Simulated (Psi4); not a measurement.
# Two attempts at SOF2 (thionyl fluoride)

Aim: the energy of SOF2 (thionyl fluoride) at MP2/6-31+G** (DKH3, density fitting for correlation, Cartesian functions, ddPCM acetonitrile).

The calculation is run with Psi4 1.11.

**What is known from experiment.**

Rotational spectroscopy of the gas gives, in the A-reduction, $A = 8614.8$ MHz, $B = 8356.95$ MHz and $C = 4952.94$ MHz, as compiled in a reference work [4]. These constants include vibrational averaging, which usually leaves them a few tenths of a percent below those of the static equilibrium structure. That difference far exceeds the last digits quoted, so a calculation without vibrational corrections should not be judged by them.

The molecule is pyramidal, with sulfur at the apex. Compiled bond lengths are $141.2$ pm for S–O [1] and $1.585 \pm 0.005$ Å for S–F [2]. The F–S–O angle is $106.8^\circ$ [1] and the F–S–F angle $92.8 \pm 1^\circ$ [2]. A rigid molecule built from these four values, with the most abundant isotopes, reproduces the three rotational constants to roughly $0.1\,\%$. This shows that the figures are mutually consistent, but not that they are independent.

The total dipole moment is $1.63$ D, also a compiled value [3]. By symmetry it lies in the mirror plane that contains the S–O bond.

The F 1s binding energy depends most on an outside calibration. Gas-phase photoelectron spectroscopy with Mg K$\alpha$ radiation puts it at $693.6$ eV, on a scale where F 1s of CHF$_3$ lies at $694.4$ eV [5]. Any revision of that reference moves the value equally. A Hartree–Fock orbital energy omits the relaxation around the core hole and so overestimates the binding energy.

Sources

[1] a printed reference work, on bond angles and electron pair repulsion in molecules
[2] a printed reference work, on bond lengths and angles of inorganic molecules
[3] a printed reference work, on dielectric and dipole properties of inorganic substances
[4] a printed reference work, on rotational and centrifugal distortion constants of asymmetric rotors
[5] a printed reference work, on fluorine core-level binding energies from photoelectron spectroscopy

This is context; the session makes no direct comparison.

## 1. The molecule

The species is SOF2 (4 atoms), meant as a singlet with charge 0. As SMILES, `O=S(F)F`. The coordinates come from a PBE0-D4/def2-TZVP relaxation.

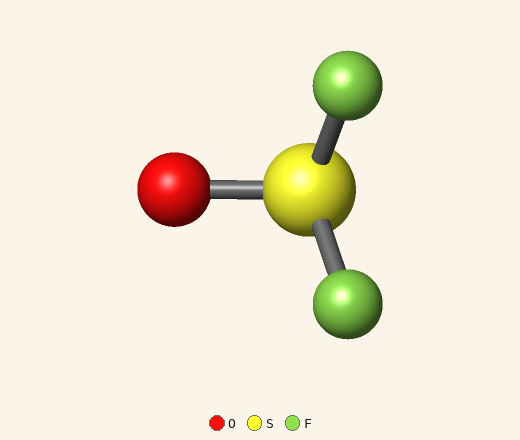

The structure, seen from a chosen angle (oxygen red, sulfur yellow, fluorine green).

## 2. Try one

f2os.in reads:

```
memory 1.6 GB

molecule m {
  0 1
  O      0.932400     0.066600    -1.017800
  S     -0.151300    -0.426200    -0.245700
  F     -1.124400     0.804200     0.000400
  F      0.343300    -0.444600     1.263100
  units bohr
  symmetry c1
}

set basis 6-31+G**
set reference rhf
set scf_type pk
set mp2_type df
set maxiter 60
set relativistic dkh
set dkh_order 3
set ddx true
set ddx_model pcm
set ddx_solvent acetonitrile
set ddx_radii_set bondi

energy("mp2")
```

On the command line:

```
$ psi4 -i f2os.in -o f2os.out -n 1
```

f2os.out:

```text
[...]
  Running in c1 symmetry.
[...]
  Nuclear repulsion =  366.473675023981912
[...]
  Multiplicity = 1
[...]
  Nalpha       = 21
  Nbeta        = 21
[...]
    Number of basis functions: 80
[...]
   @RHF iter   1:  -663.00689208595463    1.92148e+01   1.40168e-02 ADIIS/DIIS
[...]
   @RHF iter  13:  -663.38648207404947    3.02407e-11   2.42496e-09 DIIS
[...]
    Orbital Energies [Eh]
    ---------------------
    Doubly Occupied:
       1A    -92.347492     2A    -26.441495     3A    -26.441209
       4A    -20.645551     5A     -9.572391     6A     -7.237037
       7A     -7.156512     8A     -7.085575     9A     -2.480578
      10A     -2.047978    11A     -1.717866    12A     -1.433158
      13A     -1.244850    14A     -1.205676    15A     -1.065328
      16A     -1.010835    17A     -0.845909    18A     -0.814135
      19A     -0.635033    20A     -0.591317    21A     -0.326147
[...]
  @RHF Final Energy:  -663.38648207404947
   => Energetics <=
    Nuclear Repulsion Energy =            366.4736750239819116
    One-Electron Energy =               -1634.5055151700569240
    Two-Electron Energy =                 604.6809599205876111
    DD Solvation Energy =                 -0.0356018485621472
    Total Energy =                       -663.3864820740494679
[...]
 Multipole Moments:
 ------------------------------------------------------------------------------------
     Multipole            Electronic (a.u.)      Nuclear  (a.u.)        Total (a.u.)
 ------------------------------------------------------------------------------------
 L = 1.  Multiply by 2.5417464519 to convert [e a0] to [Debye]
 Dipole X            :          0.0643602            0.3357762            0.4001363
 Dipole Y            :          1.9129215           -0.2507377            1.6621838
 Dipole Z            :          1.8438472           -0.6382529            1.2055943
 Magnitude           :                                                    2.0919899
[...]
```

It took 7.5 s on 1 thread of Intel Xeon Platinum 8488C (Sapphire Rapids), shared host; peak memory 0.28 GiB.

## 3. Reading the log

The program ended normally, but the settings are unsound, so its numbers aren't properties of the molecule.

The fault: the coordinates are read in the wrong unit, so the molecule is scaled by the ratio of bohr to ångström. As the program read them, the closest atoms are 0.75 Å apart, against 1.42 Å in the sound input.

## 4. Second attempt

calc.dat reads:

```
memory 1600 mb

molecule {
  0 1
  O
  S 1 r2
  F 2 r3 1 a3
  F 2 r4 1 a4 3 d4

  r2 = 1.418942
  r3 = 1.587883
  a3 = 106.45498
  r4 = 1.587906
  a4 = 106.44924
  d4 = -98.30188
  symmetry c1
}

set {
  basis 6-31+G**
  reference rhf
  scf_type pk
  mp2_type df
  relativistic dkh
  dkh_order 3
  ddx true
  ddx_model pcm
  ddx_solvent acetonitrile
  ddx_radii_set bondi
}

energy('mp2')
```

On the command line:

```
$ psi4 -n 1 calc.dat calc.out
```

calc.out:

```text
[...]
  Running in c1 symmetry.
[...]
  Nuclear repulsion =  193.929513181049799
[...]
  Multiplicity = 1
[...]
  Nalpha       = 21
  Nbeta        = 21
[...]
    Number of basis functions: 80
[...]
   @RHF iter   1:  -672.20980799954373   -7.35428e-02   7.44895e-03 DIIS/ADIIS
[...]
   @RHF iter  12:  -672.35185134828646   -1.89857e-11   4.15584e-09 DIIS
[...]
    Orbital Energies [Eh]
    ---------------------
    Doubly Occupied:
       1A    -92.556388     2A    -26.406470     3A    -26.406458
       4A    -20.643562     5A     -9.284602     6A     -6.923289
       7A     -6.923011     8A     -6.918905     9A     -1.718813
      10A     -1.659012    11A     -1.468026    12A     -0.989048
      13A     -0.820925    14A     -0.794122    15A     -0.772089
      16A     -0.720180    17A     -0.710250    18A     -0.684841
      19A     -0.609525    20A     -0.564762    21A     -0.497083
[...]
  @RHF Final Energy:  -672.35185134828646
   => Energetics <=
    Nuclear Repulsion Energy =            193.9295131810497992
    One-Electron Energy =               -1316.1673429154993755
    Two-Electron Energy =                 449.8947540655366311
    DD Solvation Energy =                 -0.0087756793734861
    Total Energy =                       -672.3518513482864591
[...]
 Multipole Moments:
 ------------------------------------------------------------------------------------
     Multipole            Electronic (a.u.)      Nuclear  (a.u.)        Total (a.u.)
 ------------------------------------------------------------------------------------
 L = 1.  Multiply by 2.5417464519 to convert [e a0] to [Debye]
 Dipole X            :         -0.2711340            0.8036247            0.5324907
 Dipole Y            :         -0.2344279            0.6948361            0.4604083
 Dipole Z            :          1.8155330           -0.9763481            0.8391849
 Magnitude           :                                                    1.0953325
[...]
```

Wall time 8.1 s (1 thread of Intel Xeon Platinum 8488C (Sapphire Rapids), shared host); peak memory 0.28 GiB.

## 5. Summary of results

At MP2/6-31+G** (DKH3, density fitting for correlation, Cartesian functions, ddPCM acetonitrile):

```
                             quantity          value
                         total energy  -673.05749 Eh
  HOMO energy (Hartree–Fock orbitals)      -13.53 eV
  LUMO energy (Hartree–Fock orbitals)        1.22 eV
HOMO–LUMO gap (Hartree–Fock orbitals)       14.75 eV
                   correlation energy     -705.6 mEh
           solvent term in the energy   -23.0 kJ/mol
```

What this shows: The first attempt's energy was +248.501 eV off this one.
